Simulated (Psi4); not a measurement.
**SOF2 (thionyl fluoride) at MP2/aug-cc-pVDZ**

What is the vertical ionisation energy of SOF2 (thionyl fluoride) at MP2/aug-cc-pVDZ? 

The results are computed with Psi4 1.11.

2 further runs of the same task are left out: 2 set aside as unsound or not needed.

**Experimental background.**

Rotational spectroscopy of the gas gives, in the A-reduction, $A = 8614.8$ MHz, $B = 8356.95$ MHz and $C = 4952.94$ MHz, as compiled in a reference work [4]. These constants include vibrational averaging, which usually leaves them a few tenths of a percent below those of the static equilibrium structure. That difference far exceeds the last digits quoted, so a calculation without vibrational corrections should not be judged by them.

The molecule is pyramidal, with sulfur at the apex. Compiled bond lengths are $141.2$ pm for S–O [1] and $1.585 \pm 0.005$ Å for S–F [2]. The F–S–O angle is $106.8^\circ$ [1] and the F–S–F angle $92.8 \pm 1^\circ$ [2]. A rigid molecule built from these four values, with the most abundant isotopes, reproduces the three rotational constants to roughly $0.1\,\%$. This shows that the figures are mutually consistent, but not that they are independent.

The total dipole moment is $1.63$ D, also a compiled value [3]. By symmetry it lies in the mirror plane that contains the S–O bond.

The F 1s binding energy depends most on an outside calibration. Gas-phase photoelectron spectroscopy with Mg K$\alpha$ radiation puts it at $693.6$ eV, on a scale where F 1s of CHF$_3$ lies at $694.4$ eV [5]. Any revision of that reference moves the value equally. A Hartree–Fock orbital energy omits the relaxation around the core hole and so overestimates the binding energy.

Sources

[1] a printed reference work, on bond angles and electron pair repulsion in molecules
[2] a printed reference work, on bond lengths and angles of inorganic molecules
[3] a printed reference work, on dielectric and dipole properties of inorganic substances
[4] a printed reference work, on rotational and centrifugal distortion constants of asymmetric rotors
[5] a printed reference work, on fluorine core-level binding energies from photoelectron spectroscopy

This is context; the session makes no direct comparison.

### Step 1. Starting point

The species is SOF2 (4 atoms), meant as a singlet with charge 0. SMILES: `O=S(F)F`. The coordinates come from a PBE0-D4/def2-TZVP relaxation.

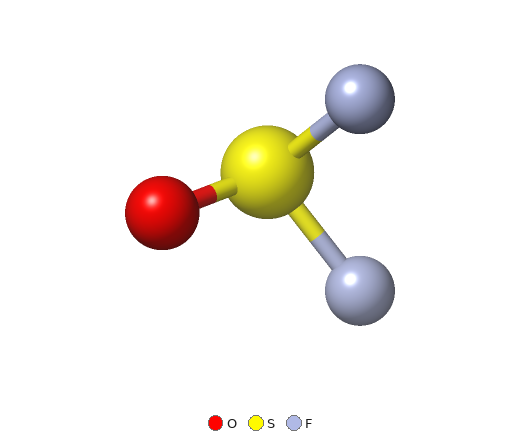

Viewed from a chosen angle; oxygen red, sulfur yellow, fluorine light blue.

### Step 2. The energy at MP2/aug-cc-pVDZ

File f2os_ase.py:

```python
import numpy as np
from ase.calculators.psi4 import Psi4
from ase import Atoms

mol = Atoms(['O', 'S', 'F', 'F'], positions=[
    [0.932400, 0.066600, -1.017800],
    [-0.151300, -0.426200, -0.245700],
    [-1.124400, 0.804200, 0.000400],
    [0.343300, -0.444600, 1.263100],
])
calc = Psi4(atoms=mol, method='mp2', basis='aug-cc-pVDZ', memory='1600MB', num_threads=1, charge=0, multiplicity=1, label='psi4-calc')
calc.psi4.set_options({'puream': True, 'e_convergence': 1e-09, 'd_convergence': 1e-08, 'scf_type': 'pk', 'num_frozen_docc': 8, 'mp2_type': 'conv'})
mol.calc = calc

print(f'energy: {mol.get_potential_energy():.6f} eV')
```

On the command line:

```bash
python f2os_ase.py
```

psi4-calc.dat, cut to the lines that bear on the results:

```text
[...]
  Running in c1 symmetry.
[...]
  Nuclear repulsion =  193.929517133174812
[...]
  Multiplicity = 1
[...]
  Nalpha       = 21
  Nbeta        = 21
[...]
    Number of basis functions: 96
[...]
   @RHF iter   1:  -671.08755620154307   -4.46918e-02   6.38045e-03 ADIIS/DIIS
[...]
   @RHF iter  12:  -671.23816867527103   -5.57066e-12   5.01606e-09 DIIS
[...]
    Orbital Energies [Eh]
    ---------------------
    Doubly Occupied:
       1A    -92.267287     2A    -26.379018     3A    -26.378997
       4A    -20.620492     5A     -9.238306     6A     -6.920282
       7A     -6.919692     8A     -6.915799     9A     -1.721147
      10A     -1.661236    11A     -1.466338    12A     -0.990901
      13A     -0.823699    14A     -0.797846    15A     -0.773741
      16A     -0.721965    17A     -0.709149    18A     -0.686567
      19A     -0.609305    20A     -0.560675    21A     -0.498150
[...]
  @RHF Final Energy:  -671.23816867527103
   => Energetics <=
    Nuclear Repulsion Energy =            193.9295171331748122
    One-Electron Energy =               -1315.0141874026069218
    Two-Electron Energy =                 449.8465015941611114
    Total Energy =                       -671.2381686752710266
[...]
 Multipole Moments:
 ------------------------------------------------------------------------------------
     Multipole            Electronic (a.u.)      Nuclear  (a.u.)        Total (a.u.)
 ------------------------------------------------------------------------------------
 L = 1.  Multiply by 2.5417464519 to convert [e a0] to [Debye]
 Dipole X            :         -1.1815133            0.6345250           -0.5469883
 Dipole Y            :         -0.1497327           -0.4738255           -0.6235582
 Dipole Z            :          1.2249957           -1.2061231            0.0188726
 Magnitude           :                                                    0.8296850
[...]
	SCS-MP2 Total Energy (a.u.)        :  -671.97049243704919
	SOS-MP2 Total Energy (a.u.)        :  -671.95454612990181
	SCSN-MP2 Total Energy (a.u.)       :  -671.61332463550593
[...]
	SOS-PI-MP2 Total Energy (a.u.)     :  -672.00965208795026
[...]
	MP2 Total Energy (a.u.)            :  -672.00238505134428
[...]
```

On the terminal:

```text
energy: -18286.116309 eV
```

Run time: 15 s. Hardware: 1 thread of Intel Xeon Platinum 8259CL at 2.50GHz (Skylake/Cascade Lake), shared host; peak memory 0.57 GiB.

### Step 3. The doublet cation, same level

File input.json:

```json
{
  "schema_name": "qcschema_input",
  "schema_version": 1,
  "molecule": {
    "schema_name": "qcschema_molecule",
    "schema_version": 2,
    "symbols": ["O", "S", "F", "F"],
    "geometry": [1.76198064, 0.12585576, -1.92336325, -0.28591556, -0.80540127, -0.46430571, -2.12480805, 1.51971775, 0.00075589, 0.64874298, -0.84017224, 2.38691307],
    "molecular_charge": 1,
    "molecular_multiplicity": 2,
    "fix_symmetry": "c1"
  },
  "driver": "energy",
  "model": {
    "method": "mp2",
    "basis": "aug-cc-pVDZ"
  },
  "keywords": {
    "reference": "uhf",
    "puream": true,
    "e_convergence": 1e-09,
    "d_convergence": 1e-08,
    "scf_type": "pk",
    "num_frozen_docc": 8,
    "mp2_type": "conv",
    "maxiter": 100
  }
}
```

On the command line:

```bash
psi4 --qcschema input.json -n 1 --memory 1600MB
```

stdout, cut to the lines that bear on the results:

```text
[...]
  Running in c1 symmetry.
[...]
  Nuclear repulsion =  193.929517276310037
[...]
  Multiplicity = 2
[...]
  Nalpha       = 21
  Nbeta        = 20
[...]
    Number of basis functions: 96
[...]
   @UHF iter   1:  -670.53526630532042    5.07598e-01   7.31458e-03 DIIS/ADIIS
[...]
   @UHF iter  21:  -670.81773705035062   -7.16227e-12   9.90804e-09 DIIS
[...]
   @S^2 Observed:                7.890792248E-01
[...]
  @UHF Final Energy:  -670.81773705035062
   => Energetics <=
    Nuclear Repulsion Energy =            193.9295172763100368
    One-Electron Energy =               -1301.8163163676872500
    Two-Electron Energy =                 437.0690620410266547
    Total Energy =                       -670.8177370503506154
  UHF NO Occupations:
  HONO-2 :   19  A 1.9985461
  HONO-1 :   20  A 1.9845130
[...]
 Multipole Moments:
 ------------------------------------------------------------------------------------
     Multipole            Electronic (a.u.)      Nuclear  (a.u.)        Total (a.u.)
 ------------------------------------------------------------------------------------
 L = 1.  Multiply by 2.5417464519 to convert [e a0] to [Debye]
 Dipole X            :         -0.6109215            0.6345250            0.0236035
 Dipole Y            :         -0.1749628           -0.4738255           -0.6487884
 Dipole Z            :          0.5369162           -1.2061231           -0.6692069
 Magnitude           :                                                    0.9323740
[...]
	SCS-MP2 Total Energy (a.u.)        :  -671.49714816465007
	SOS-MP2 Total Energy (a.u.)        :  -671.43233714487428
	SCSN-MP2 Total Energy (a.u.)       :  -671.15993923476663
[...]
	SOS-PI-MP2 Total Energy (a.u.)     :  -671.53477049396156
[...]
	MP2 Total Energy (a.u.)            :  -671.52433685511426
[...]
```

The result, in JSON:

```text
{
 "driver": "energy",
 "model": {
  "method": "mp2",
  "basis": "aug-cc-pVDZ"
 },
 "success": true,
 "return_result": -671.5243368551143,
 "properties": {
  "calcinfo_nbasis": 96,
  "calcinfo_nmo": 96,
  "calcinfo_nalpha": 21,
  "calcinfo_nbeta": 20,
  "calcinfo_natom": 4,
  "nuclear_repulsion_energy": 193.92951727631004,
  "return_energy": -671.5243368551143,
  "scf_one_electron_energy": -1301.8163163676873,
  "scf_two_electron_energy": 437.06906204102665,
  "scf_dipole_moment": [0.02360347794407114, -0.6487883668978476, -0.6692069090653798],
  "scf_total_energy": -670.8177370503506,
  "scf_iterations": 21,
  "mp2_same_spin_correlation_energy": -0.19443305932728439,
  "mp2_opposite_spin_correlation_energy": -0.5121667454363781,
  "mp2_singles_energy": 0.0,
  "mp2_doubles_energy": -0.7065998047636625,
  "mp2_correlation_energy": -0.7065998047636413,
  "mp2_total_energy": -671.5243368551143
 }
}
```

Wall time 17 s (1 thread of Intel Xeon Platinum 8259CL at 2.50GHz (Skylake/Cascade Lake), shared host); peak memory 0.58 GiB.

### Step 4. Summary of results

Level: MP2/aug-cc-pVDZ, 8 core orbitals frozen.

| quantity | value |
| --- | --- |
| singlet SOF2: total energy | -672.00239 Eh |
| singlet SOF2: HOMO energy (Hartree–Fock orbitals) | -13.56 eV |
| singlet SOF2: LUMO energy (Hartree–Fock orbitals) | 1.82 eV |
| singlet SOF2: HOMO–LUMO gap (Hartree–Fock orbitals) | 15.37 eV |
| singlet SOF2: correlation energy (8 core orbitals frozen) | -764.2 mEh |
| doublet cation: total energy | -671.52434 Eh |
| doublet cation: HOMO energy (Hartree–Fock orbitals) (highest over α and β) | -23.30 eV |
| doublet cation: LUMO energy (Hartree–Fock orbitals) (lowest over α and β) | -9.44 eV |
| doublet cation: correlation energy (8 core orbitals frozen) | -706.6 mEh |
| doublet cation: ⟨S²⟩ of the reference determinant | 0.789 |
| vertical ionisation energy (to the doublet cation) | 13.008 eV |

**Reading.** Removing an electron at fixed nuclei costs 13.01 eV (300 kcal/mol).
